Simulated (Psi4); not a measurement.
# NClO (nitrosyl chloride) at DSD-PBEP86/cc-pVTZ (density fitting for correlation)

Aim: the vertical ionisation energy of NClO (nitrosyl chloride) at DSD-PBEP86/cc-pVTZ (density fitting for correlation), from 2 runs. 

The results are computed with Psi4 1.11.

8 further runs of the same task are left out: 8 that didn't finish.

**Experimental background.**

Nitrosyl chloride is a bent triatomic molecule in which nitrogen is the central atom, bonded to oxygen and to chlorine. The properties below refer to the gas and are compiled values from reference works.

The Cl–N–O angle is 113.3° in the r0 structure, which is an effective geometry for the ground vibrational level [6]. The rotational constants of that level are A0 = 2.849 cm⁻¹, B0 = 0.191 cm⁻¹ and C0 = 0.179 cm⁻¹ [6]. Since B0 and C0 differ by only 0.012 cm⁻¹ while A0 is some fifteen times larger, the molecule is a near-prolate asymmetric top. Its total dipole moment is 1.9 D [5], and its first ionisation energy is 10.87 ± 0.01 eV [4].

The enthalpy of formation of the gas from the elements is 51.71 kJ/mol at 298.15 K [1]; a second work lists the standard value as 51.7 kJ/mol [3]. For the ideal gas at 0 K it is 12.83 ± 0.2 kcal/mol [2], or about 54 kJ/mol. The difference of about 2 kJ/mol between the two temperatures is in line with the heat contents involved, as the elements together take up slightly more heat on warming than the compound does. Zero-point motion makes the 0 K enthalpy higher, by roughly 0.7 kcal/mol, than the static energy difference between the molecule and its elements.

Sources

[1] a printed reference work, on standard thermodynamic data of inorganic substances
[2] a printed reference work, on enthalpies of formation of small gas molecules
[3] a printed reference work, on standard thermodynamic properties of inorganic substances
[4] a printed reference work, on gas-phase ionization energies and ion thermochemistry of chlorine compounds
[5] a printed reference work, on dielectric and surface properties of inorganic substances
[6] a printed reference work, on rotational constants and geometry of small molecules

The runs below aren't set against these values.

## (1) The molecule

NClO has 3 atoms, charge 0, and is taken as a singlet. SMILES: `O=NCl`. The coordinates come from a PBE0-D4/def2-TZVP relaxation.

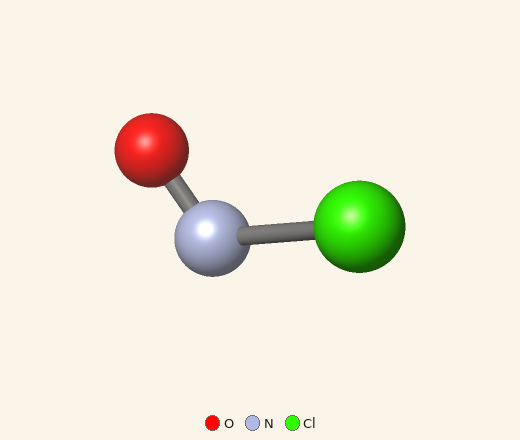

Viewed from a chosen angle; oxygen red, nitrogen light blue, chlorine green.

## (2) A single-point energy at DSD-PBEP86/cc-pVTZ (density fitting for correlation)

File clno.json:

```json
{
 "schema_name": "qcschema_input",
 "schema_version": 1,
 "molecule": {
  "schema_name": "qcschema_molecule",
  "schema_version": 2,
  "symbols": ["O", "N", "Cl"],
  "geometry": [1.8898773, -0.63935104, 0.97109246, 0.09836024, -1.1329853, -0.06772778, -1.98823755, 1.77237413, -0.90336468],
  "molecular_charge": 0,
  "molecular_multiplicity": 1,
  "fix_symmetry": "c1"
 },
 "driver": "energy",
 "model": {
  "method": "dsd-pbep86",
  "basis": "cc-pVTZ"
 },
 "keywords": {
  "puream": true,
  "e_convergence": 1e-09,
  "d_convergence": 1e-08,
  "scf_type": "pk",
  "dft_radial_points": 99,
  "dft_spherical_points": 590,
  "num_frozen_docc": 7
 }
}
```

Command:

```
$ psi4 --qcschema clno.json -n 1 --memory 2200MB
```

stdout (excerpt; [...] marks lines left out):

```text
[...]
  Running in c1 symmetry.
[...]
  Nuclear repulsion =   86.249462504847045
[...]
  Multiplicity = 1
[...]
  Nalpha       = 16
  Nbeta        = 16
[...]
    Number of basis functions: 94
[...]
   @RKS iter   1:  -589.25987243146801   -4.96750e-01   3.79415e-03 ADIIS/DIIS
[...]
   @RKS iter  13:  -589.31493601029774   -9.09495e-13   3.33077e-09 DIIS
[...]
    Orbital Energies [Eh]
    ---------------------
    Doubly Occupied:
       1A   -103.685020     2A    -20.248363     3A    -15.394867
       4A    -10.179181     5A     -7.744321     6A     -7.740462
       7A     -7.739988     8A     -1.568722     9A     -1.020027
      10A     -0.880095    11A     -0.709651    12A     -0.694045
      13A     -0.682414    14A     -0.415912    15A     -0.413974
      16A     -0.389380
[...]
  @RKS Final Energy:  -589.31493601029774
   => Energetics <=
    Nuclear Repulsion Energy =             86.2494625048470454
    One-Electron Energy =                -983.3257127185287345
    Two-Electron Energy =                 320.1242715453043957
    DFT Exchange-Correlation Energy =     -12.3629573419205432
    Empirical Dispersion Energy =           0.0000000000000000
    VV10 Nonlocal Energy =                  0.0000000000000000
    Total Energy =                       -589.3149360102977425
[...]
 Multipole Moments:
 ------------------------------------------------------------------------------------
     Multipole            Electronic (a.u.)      Nuclear  (a.u.)        Total (a.u.)
 ------------------------------------------------------------------------------------
 L = 1.  Multiply by 2.5417464519 to convert [e a0] to [Debye]
 Dipole X            :         -0.2060739            0.7519124            0.5458385
 Dipole Y            :          0.0758012           -0.5940577           -0.5182565
 Dipole Z            :         -0.0000000           -0.0000000           -0.0000000
 Magnitude           :                                                    0.7526815
[...]
```

The result, in JSON:

```text
{
 "driver": "energy",
 "model": {
  "method": "dsd-pbep86",
  "basis": "cc-pVTZ"
 },
 "success": true,
 "return_result": -589.6511249745516,
 "properties": {
  "calcinfo_nbasis": 94,
  "calcinfo_nmo": 94,
  "calcinfo_nalpha": 16,
  "calcinfo_nbeta": 16,
  "calcinfo_natom": 3,
  "nuclear_repulsion_energy": 86.24946250484705,
  "return_energy": -589.6511249745516,
  "scf_one_electron_energy": -983.3257127185287,
  "scf_two_electron_energy": 320.1242715453044,
  "scf_xc_energy": -12.362957341920543,
  "scf_dipole_moment": [0.5458384645363576, -0.5182565388919875, -2.649048829764613e-15],
  "scf_total_energy": -589.3149360102977,
  "scf_iterations": 13
 }
}
```

Run time: 19 s. Hardware: 1 thread of Intel Xeon at 2.50GHz (Skylake/Cascade Lake), shared host; peak memory 0.96 GiB.

## (3) The doublet cation

File clno.in:

```
memory 2200 MB

molecule {
  1 2
  O
  N 1 1.126583
  Cl 2 1.943838 1 113.93011
  symmetry c1
}

set basis cc-pVTZ
set reference uks
set puream true
set e_convergence 1e-09
set d_convergence 1e-08
set scf_type pk
set dft_radial_points 99
set dft_spherical_points 590
set num_frozen_docc 7
set maxiter 100

result = energy("dsd-pbep86")
```

Command:

```
$ psi4 -n 1 clno.in clno.out
```

clno.out (excerpt; [...] marks lines left out):

```text
[...]
  Running in c1 symmetry.
[...]
  Nuclear repulsion =   86.249460500242350
[...]
  Multiplicity = 2
[...]
  Nalpha       = 16
  Nbeta        = 15
[...]
    Number of basis functions: 94
[...]
   @UKS iter   1:  -588.78509811067522   -2.19760e-02   5.03771e-03 ADIIS/DIIS
[...]
   @UKS iter  27:  -588.91967082488873   -1.85310e-11   9.26665e-09 DIIS
[...]
   @S^2 Observed:                8.363270532E-01
[...]
    Orbital Energies [Eh]
    ---------------------
    Alpha Occupied:
       1A   -104.035300     2A    -20.617459     3A    -15.726919
       4A    -10.524499     5A     -8.102879     6A     -8.081974
       7A     -8.081102     8A     -1.904951     9A     -1.356655
      10A     -1.210860    11A     -1.056189    12A     -1.023429
      13A     -1.004734    14A     -0.754501    15A     -0.723125
      16A     -0.723006
    Alpha Virtual:
      17A     -0.334247    18A     -0.296236    19A      0.046635
      20A      0.154051    21A      0.189520    22A      0.202396
      23A      0.217128    24A      0.236095    25A      0.238467
[...]
  @UKS Final Energy:  -588.91967082488873
   => Energetics <=
    Nuclear Repulsion Energy =             86.2494605002423498
    One-Electron Energy =                -972.8769266962030997
    Two-Electron Energy =                 309.9547406458980845
    DFT Exchange-Correlation Energy =     -12.2469452748260377
    Empirical Dispersion Energy =           0.0000000000000000
    VV10 Nonlocal Energy =                  0.0000000000000000
    Total Energy =                       -588.9196708248888399
[...]
 Multipole Moments:
 ------------------------------------------------------------------------------------
     Multipole            Electronic (a.u.)      Nuclear  (a.u.)        Total (a.u.)
 ------------------------------------------------------------------------------------
 L = 1.  Multiply by 2.5417464519 to convert [e a0] to [Debye]
 Dipole X            :          0.1716269           -0.7528396           -0.5812127
 Dipole Y            :         -0.2181175            0.5928822            0.3747647
 Dipole Z            :         -0.0000000            0.0000000           -0.0000000
 Magnitude           :                                                    0.6915611
[...]
```

Wall time 40 s (1 thread of Intel Xeon at 2.50GHz (Skylake/Cascade Lake), shared host); peak memory 0.96 GiB.

## (4) What came out

Level: DSD-PBEP86/cc-pVTZ (density fitting for correlation), 7 core orbitals frozen.

| quantity | value |
| --- | --- |
| singlet NClO: total energy | -589.65112 Eh |
| singlet NClO: HOMO energy (SCF part's orbitals) | -10.60 eV |
| singlet NClO: LUMO energy (SCF part's orbitals) | -0.69 eV |
| singlet NClO: HOMO–LUMO gap (SCF part's orbitals) | 9.90 eV |
| doublet cation: total energy | -589.23608 Eh |
| doublet cation: HOMO energy (SCF part's orbitals) (highest over α and β) | -19.25 eV |
| doublet cation: LUMO energy (SCF part's orbitals) (lowest over α and β) | -10.94 eV |
| doublet cation: ⟨S²⟩ | 0.836 |
| vertical ionisation energy (to the doublet cation) | 11.294 eV |

The vertical ionisation energy comes to 11.29 eV (260 kcal/mol). The negative HOMO energy of the first species, 10.60 eV, lies 0.70 eV below that difference.
